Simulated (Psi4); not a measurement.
# OF2 (SMILES FOF): CCSD/6-31G(d) (spherical functions, sweep point 3)

What is the vertical ionisation energy of OF2 at CCSD/6-31G* (spherical functions, sweep point 3)? The job is set up through a Python script.

The results are computed with Psi4 1.11.

**Experimental background.**

Oxygen difluoride, F₂O: measured properties of the free molecule

Oxygen difluoride is a bent molecule of C₂ᵥ symmetry, in which two equal single bonds join the fluorine atoms to a central oxygen that keeps two lone pairs. All values here are for the gas and come from reference works.

Microwave spectroscopy gives an equilibrium O–F distance of 1.4053 Å and an equilibrium F–O–F angle of 103.07° [6]. Another compilation lists 1.42 Å [5], an older value that is too long by about 0.015 Å. The angle hardly changes between compilations: 103.1° for the effective r₀ structure [4] and 103.2° [5].

Because the two fluorine atoms lie close to the axis of least inertia, the molecule is a near-prolate asymmetric top. Its rotational constants in the ground vibrational level are A₀ = 1.961 cm⁻¹, B₀ = 0.363 cm⁻¹ and C₀ = 0.306 cm⁻¹ [4].

Although the bonds are polar, the total dipole moment is small, listed as 0.297 D [7] and 0.30 D [8]. A further entry of 0.2 D [5] is old and coarse, and is too low.

The bonds are weak, and the molecule lies slightly above its elements in enthalpy. The formation enthalpy of the ideal gas at 0 K is 6.40 ± 0.38 kcal/mol [3]. The standard enthalpy of formation is given as 24.7 kJ/mol [1], or about 5.9 kcal/mol; an older compiled value at 298.15 K is 5.5 kcal/mol [2], which is somewhat low. The step from 6.40 to 5.9 kcal/mol is about what the heat contents of the molecule and its elements require between 0 K and room temperature. Zero-point energy matters here: it raises the 0 K formation enthalpy by roughly 0.7 kcal/mol over the static reaction energy, which is more than the quoted uncertainty.

Sources

[1] a printed reference work, on thermochemical data of elements and inorganic compounds
[2] a printed reference work, on heats and free energies of formation, inorganic compounds
[3] a printed reference work, on enthalpies of formation of small gas molecules
[4] a printed reference work, on rotational constants and geometry of small molecules
[5] a printed reference work, on dipole moments and bond data of small molecules
[6] a printed reference work, on gas-phase molecular structures of inorganic molecules
[7] a printed reference work, on dielectric and surface properties of inorganic substances
[8] a printed reference work, on bond lengths and dipole moments of small molecules

The runs below aren't set against these values.

## (1) Starting point

OF2: 3 atoms, total charge 0, spin state singlet. SMILES: `FOF`. The coordinates come from a GFN2-xTB relaxation.

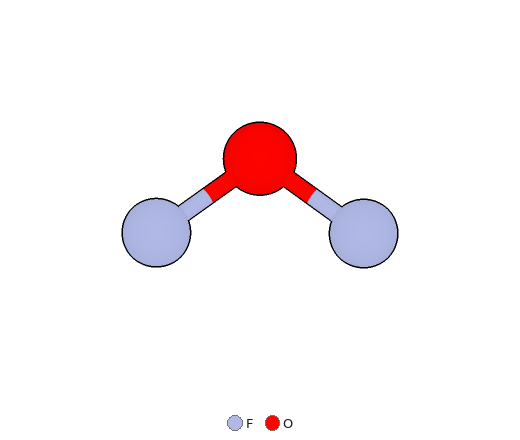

The structure, seen from a chosen angle (fluorine light blue, oxygen red).

## (2) A single-point energy at CCSD/6-31G(d) (spherical functions, sweep point 3)

Input file job.py:

```python
import psi4

psi4.set_memory(1600000000)
psi4.set_num_threads(1)
psi4.core.set_output_file('f2o.out', False)

m = psi4.geometry("""
0 1
F      0.956190    -0.330530     0.490900
O      0.000730     0.544900     0.060070
F     -0.956920    -0.214370    -0.550970
units angstrom
symmetry c1
""")

psi4.set_options(dict(basis='6-31G*', puream=True, scf_type='pk', num_frozen_docc=3))

e_tot = psi4.energy('ccsd', molecule=m)
print('E =', round(e_tot, 9))
```

Launch:

```sh
python job.py
```

f2o.out:

```text
[...]
  Running in c1 symmetry.
[...]
  Nuclear repulsion =   75.433387251189458
[...]
  Multiplicity = 1
[...]
  Nalpha       = 13
  Nbeta        = 13
[...]
    Number of basis functions: 42
[...]
   @RHF iter   1:  -273.37258399189989   -6.76088e-01   1.00865e-02 DIIS/ADIIS
[...]
   @RHF iter  13:  -273.44703630960788   -5.68434e-13   3.21818e-09 DIIS
[...]
    Orbital Energies [Eh]
    ---------------------
    Doubly Occupied:
       1A    -26.397992     2A    -26.397866     3A    -20.816472
       4A     -1.772583     5A     -1.642347     6A     -1.268329
       7A     -0.825584     8A     -0.811622     9A     -0.807659
      10A     -0.719735    11A     -0.675596    12A     -0.642527
      13A     -0.560354
[...]
  @RHF Final Energy:  -273.44703630960788
   => Energetics <=
    Nuclear Repulsion Energy =             75.4333872511894583
    One-Electron Energy =                -531.0835155591685179
    Two-Electron Energy =                 182.2030919983712067
    Total Energy =                       -273.4470363096078245
[...]
 Multipole Moments:
 ------------------------------------------------------------------------------------
     Multipole            Electronic (a.u.)      Nuclear  (a.u.)        Total (a.u.)
 ------------------------------------------------------------------------------------
 L = 1.  Multiply by 2.5417464519 to convert [e a0] to [Debye]
 Dipole X            :         -0.0188622            0.0249991            0.0061369
 Dipole Y            :         -0.3611156            0.4617161            0.1006004
 Dipole Z            :         -0.0000000            0.0000000           -0.0000000
 Magnitude           :                                                    0.1007875
[...]
      * MP2 total energy                      = -273.979813226721319
[...]
      * CCSD total energy                     = -273.988499953121448
```

On the terminal:

```text
E = -273.988499953
```

Run time: 5.7 s. Hardware: 1 thread of AMD EPYC 7R43 (Zen 3), shared host; peak memory 0.19 GiB.

## (3) The doublet cation, same level

Input file f2o.py:

```python
import psi4

psi4.set_memory('1600 MB')
psi4.set_num_threads(1)
psi4.core.set_output_file('run.log', False)

mol = psi4.geometry("""
1 2
F      0.956190    -0.330530     0.490900
O      0.000730     0.544900     0.060070
F     -0.956920    -0.214370    -0.550970
symmetry c1
""")

psi4.set_options({
    'reference': 'uhf',
    'puream': True,
    'scf_type': 'pk',
    'num_frozen_docc': 3,
    'maxiter': 150,
})

E, wfn = psi4.energy("ccsd/6-31G*", return_wfn=True)
print('E =', round(E, 9))
```

Launch:

```sh
python f2o.py
```

run.log:

```text
[...]
  Running in c1 symmetry.
[...]
  Nuclear repulsion =   75.433387251189458
[...]
  Multiplicity = 2
[...]
  Nalpha       = 13
  Nbeta        = 12
[...]
    Number of basis functions: 42
[...]
   @UHF iter   1:  -272.71817936781571   -2.16835e-02   1.78816e-02 ADIIS/DIIS
[...]
   @UHF iter  23:  -272.98638614363330   -1.87583e-12   8.70027e-09 DIIS
[...]
   @S^2 Observed:                1.006771439E+00
[...]
    Orbital Energies [Eh]
    ---------------------
    Alpha Occupied:
       1A    -26.809947     2A    -26.809651     3A    -21.356025
       4A     -2.220255     5A     -2.017475     6A     -1.744210
       7A     -1.327425     8A     -1.253389     9A     -1.225117
      10A     -1.110659    11A     -1.064225    12A     -1.059158
      13A     -1.044526
    Alpha Virtual:
      14A     -0.227199    15A     -0.189401    16A      0.629571
      17A      0.632707    18A      0.655730    19A      0.816256
      20A      0.990097    21A      1.075308    22A      1.113311
      23A      1.162628    24A      1.180731    25A      1.258935
[...]
  @UHF Final Energy:  -272.98638614363330
   => Energetics <=
    Nuclear Repulsion Energy =             75.4333872511894583
    One-Electron Energy =                -520.3230515973330057
    Two-Electron Energy =                 171.9032782025102506
    Total Energy =                       -272.9863861436332968
  UHF NO Occupations:
  HONO-2 :   11  A 1.9416702
  HONO-1 :   12  A 1.9280193
[...]
 Multipole Moments:
 ------------------------------------------------------------------------------------
     Multipole            Electronic (a.u.)      Nuclear  (a.u.)        Total (a.u.)
 ------------------------------------------------------------------------------------
 L = 1.  Multiply by 2.5417464519 to convert [e a0] to [Debye]
 Dipole X            :         -0.0050993            0.0249991            0.0198998
 Dipole Y            :         -0.0980344            0.4617161            0.3636817
 Dipole Z            :         -0.0000000            0.0000000           -0.0000000
 Magnitude           :                                                    0.3642257
[...]
      * MP2 total energy                      = -273.467168903006836
[...]
      * CCSD total energy                     = -273.523714643964979
```

On the terminal:

```text
E = -273.523714644
```

It took 9 s on 1 thread of AMD EPYC 7R43 (Zen 3), shared host; peak memory 0.21 GiB.

## (4) What came out

At CCSD/6-31G* (spherical functions, sweep point 3), 3 core orbitals frozen:

| quantity | value |
| --- | --- |
| singlet OF2: total energy | -273.98850 Eh |
| singlet OF2: HOMO energy (Hartree–Fock orbitals) | -15.25 eV |
| singlet OF2: LUMO energy (Hartree–Fock orbitals) | 4.73 eV |
| singlet OF2: HOMO–LUMO gap (Hartree–Fock orbitals) | 19.97 eV |
| singlet OF2: correlation energy (3 core orbitals frozen) | -541.5 mEh |
| singlet OF2: T1 diagnostic | 0.014 |
| doublet cation: total energy | -273.52371 Eh |
| doublet cation: HOMO energy (Hartree–Fock orbitals) (highest over α and β) | -28.42 eV |
| doublet cation: LUMO energy (Hartree–Fock orbitals) (lowest over α and β) | -9.49 eV |
| doublet cation: correlation energy (3 core orbitals frozen) | -537.3 mEh |
| doublet cation: ⟨S²⟩ of the reference determinant | 1.007 |
| doublet cation: T1 diagnostic | 0.091 |
| vertical ionisation energy (to the doublet cation) | 12.647 eV |

**Reading.** Removing an electron at fixed nuclei costs 12.65 eV (1220 kJ/mol). ⟨S²⟩ (doublet cation) is 1.01 where a pure doublet has 0.75: the reference is spin-contaminated. The T1 diagnostic (doublet cation) of 0.091 is above the customary mark for such species, so a single reference may not serve.
